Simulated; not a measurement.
**SiCl2 (SMILES Cl[Si]Cl) at BHLYP/cc-pVTZ**

What is the energy change on altering one bond length of SiCl2 at BHLYP/cc-pVTZ? 

The results are computed with an electronic-structure code.

37 further runs of the same task are left out: 1 that didn't finish, 36 set aside as unsound or not needed.

**What is known from experiment.**

Dichlorosilylene is a bent triatomic molecule with a singlet ground state, ¹A₁. The properties below are for the gas and are quoted from reference works.

Spectroscopy gives a ground-state Si–Cl bond length r₀ of 2.068 Å and a Cl–Si–Cl angle of 101.5° [4]. The r₀ length includes zero-point motion and should exceed the equilibrium length of a static calculation by a few thousandths of an ångström. The symmetric stretch ν₁ lies at 521.6 cm⁻¹ and the bend ν₂ at 200.6 cm⁻¹ [4].

The origin T₀₀ of the transition from the ground state to the excited ¹B₁ state is at 30013.5 cm⁻¹ [4], about 3.7 eV. In the excited state the bond shortens to 2.032 Å and the angle opens to 123.4° [4]. Because the angle changes by 21.9°, a vertical excitation energy calculated at the ground-state geometry lies above T₀₀; the closer counterpart is the energy difference between the two relaxed states, corrected for their zero-point energies. Laser-induced fluorescence detects the molecule in silicon chloride or chlorine plasmas with excitation at 320 nm [5]. That photon energy is about 0.15 eV above the origin, so the wavelength does not mark the origin itself.

For the standard enthalpy of formation of the gas, one compilation lists −171 ± 3 kJ/mol from mass spectrometry, −167 kJ/mol from tensimetric work and −163 ± 2 kJ/mol from flow, static and equilibrium measurements [1]. Other compiled values are −169 ± 3 kJ/mol at 298 K [3] and −165.64 kJ/mol [2]. These values span 8 kJ/mol, and the stated error ranges of the two extremes do not overlap. They can expose a gross error in a calculated enthalpy but are not a fine test.

Sources

[1] a printed reference work, on structures and heats of formation of silylenes
[2] a printed reference work, on thermochemical and exergy tables of inorganic chemicals
[3] a printed reference work, on enthalpies of formation of free radicals
[4] a printed reference work, on spectroscopy of triatomic heavy carbene analogs
[5] a printed reference work, on laser-induced fluorescence detection of plasma species

This is context; the session makes no direct comparison.

### 1 Starting point

The species is SiCl2 (3 atoms), meant as a singlet with charge 0. SMILES: `Cl[Si]Cl`. Geometry: relaxed at PBE0-D4/def2-TZVP.

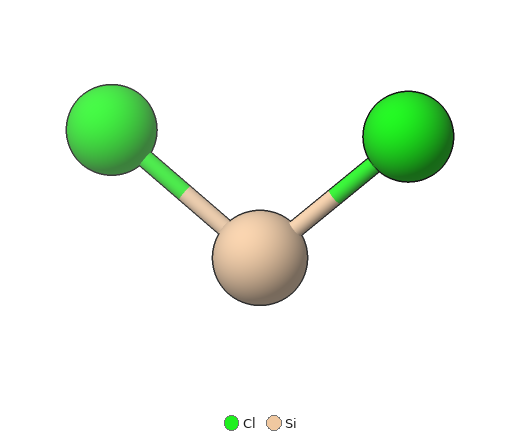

The structure, seen from a chosen angle (chlorine green, silicon light orange).

### 2 A single-point energy at BHLYP/cc-pVTZ

Input file job.yaml:

```yaml
crystal:
  periodic: [false, false, false]
  atoms:
    - symbol: Cl
      position_ang: [0.293800, 1.603800, 0.338000]
    - symbol: Si
      position_ang: [-0.770100, -0.010400, -0.422000]
    - symbol: Cl
      position_ang: [0.476300, -1.593400, 0.084000]
basis:
  gaussian:
    orbitals: cc-pVTZ
hamiltonian:
  xc: {name: BHLYP}
accuracy: high
output: {orbitals: {seedname: orbitals}}
```

The run is started by

```console
$ dft run job.yaml --threads 1 --pin off --max-ram 3480MiB --events-out events.jsonl --progress --plain --runs-dir runs
```

The program printed:

```text
Warning: RAYON_NUM_THREADS=1 ignored (pool sized by the plan → 1); use --threads N
Functional definition: BHLYP
  name "BHLYP"
  parameter a = 0.5
  exchange = (1 - a)*b88_x + a*exact_x
  correlation = lyp_c
1569 factors; integrals over basis functions are off by at most 3.2e-9 eV
mean field evaluation 1: about -32925.2436 eV, gradient 1.6e1 eV
mean field evaluation 2: about -32925.3663 eV, gradient 1.6e1 eV
mean field evaluation 4: about -32925.9704 eV, gradient 1.2e0 eV
mean field evaluation 8: about -32926.1737 eV, gradient 5.0e-2 eV
mean field evaluation 16: about -32926.1739 eV, gradient 1.1e-5 eV
mean field -32926.17391748 eV, -1210.0145733051 hartree, gradient 9.5e-8 eV, S^2 0.000000; 0 other end points of the search recorded, 0 dependent functions left out
reference -32926.17393748 eV, -1210.0145740400 hartree; 24, 24 occupied and 78, 78 virtual orbitals, 1569 factors
Total energy: -32926.17393748 eV, -1210.0145740400 hartree
```

Wall time 9 s (1 thread of Arm Neoverse V1, shared host); peak memory 0.28 GiB.

### 3 The distorted shape at the same level

Input file input.yaml:

```yaml
crystal:
  periodic: [false, false, false]
  atoms:
    - symbol: Cl
      position_ang: [-1.201881, 3.503401, -0.269200]
    - symbol: Si
      position_ang: [-2.265781, 1.889201, -1.029200]
    - symbol: Cl
      position_ang: [0.476300, -1.593400, 0.084000]
basis:
  gaussian: {orbitals: cc-pVTZ}
hamiltonian: {xc: {name: BHLYP}}
accuracy: high
output: {orbitals: {seedname: orbitals}}
```

The run is started by

```console
$ dft run input.yaml --threads 1 --pin off --max-ram 3480MiB --events-out events.jsonl --progress --plain --runs-dir runs
```

The program printed:

```text
Warning: RAYON_NUM_THREADS=1 ignored (pool sized by the plan → 1); use --threads N
[... 5 set-up lines as earlier in the session ...]
1369 factors; integrals over basis functions are off by at most 3.7e-9 eV
mean field evaluation 1: about -32918.3725 eV, gradient 2.7e1 eV
mean field evaluation 2: about -32691.1543 eV, gradient 1.2e2 eV
mean field evaluation 4: about -32920.9540 eV, gradient 8.1e0 eV
mean field evaluation 8: about -32921.5394 eV, gradient 4.5e-1 eV
mean field evaluation 16: about -32921.6612 eV, gradient 6.2e-3 eV
mean field evaluation 32: about -32921.6612 eV, gradient 2.4e-6 eV
mean field evaluation 64: about -32921.6612 eV, gradient 8.3e-8 eV
mean field -32921.66121304 eV, -1209.8487344757 hartree, gradient 8.3e-8 eV, S^2 0.000000; 4 other end points of the search recorded, 0 dependent functions left out
reference -32921.66123883 eV, -1209.8487354237 hartree; 24, 24 occupied and 78, 78 virtual orbitals, 1369 factors
Total energy: -32921.66123883 eV, -1209.8487354237 hartree
```

It took 12 s on 1 thread of Arm Neoverse V1, shared host; peak memory 0.24 GiB.

### 4 Summary of results

Level: BHLYP/cc-pVTZ.

```
                                                           quantity           value
                                          first shape: total energy  -1210.01457 Eh
                                           first shape: HOMO energy        -8.74 eV
                                           first shape: LUMO energy        -1.95 eV
                                         first shape: HOMO–LUMO gap         6.79 eV
                                      distorted shape: total energy  -1209.84874 Eh
                                       distorted shape: HOMO energy        -6.76 eV
                                       distorted shape: LUMO energy        -4.51 eV
                                     distorted shape: HOMO–LUMO gap         2.25 eV
energy change with the Si2–Cl3 bond stretched from 2.077 to 4.570 Å        4.513 eV
```

In words: One bond (distorted shape) is far stretched, which a spin-restricted single reference describes badly; a broken-symmetry solution may lie lower. With the Si2–Cl3 bond stretched from 2.077 to 4.570 Å the energy rises by 4.51 eV (435 kJ/mol). The first shape isn't relaxed at this level, so the change isn't measured from a minimum. A restricted reference can't describe the breaking bond well at this length.
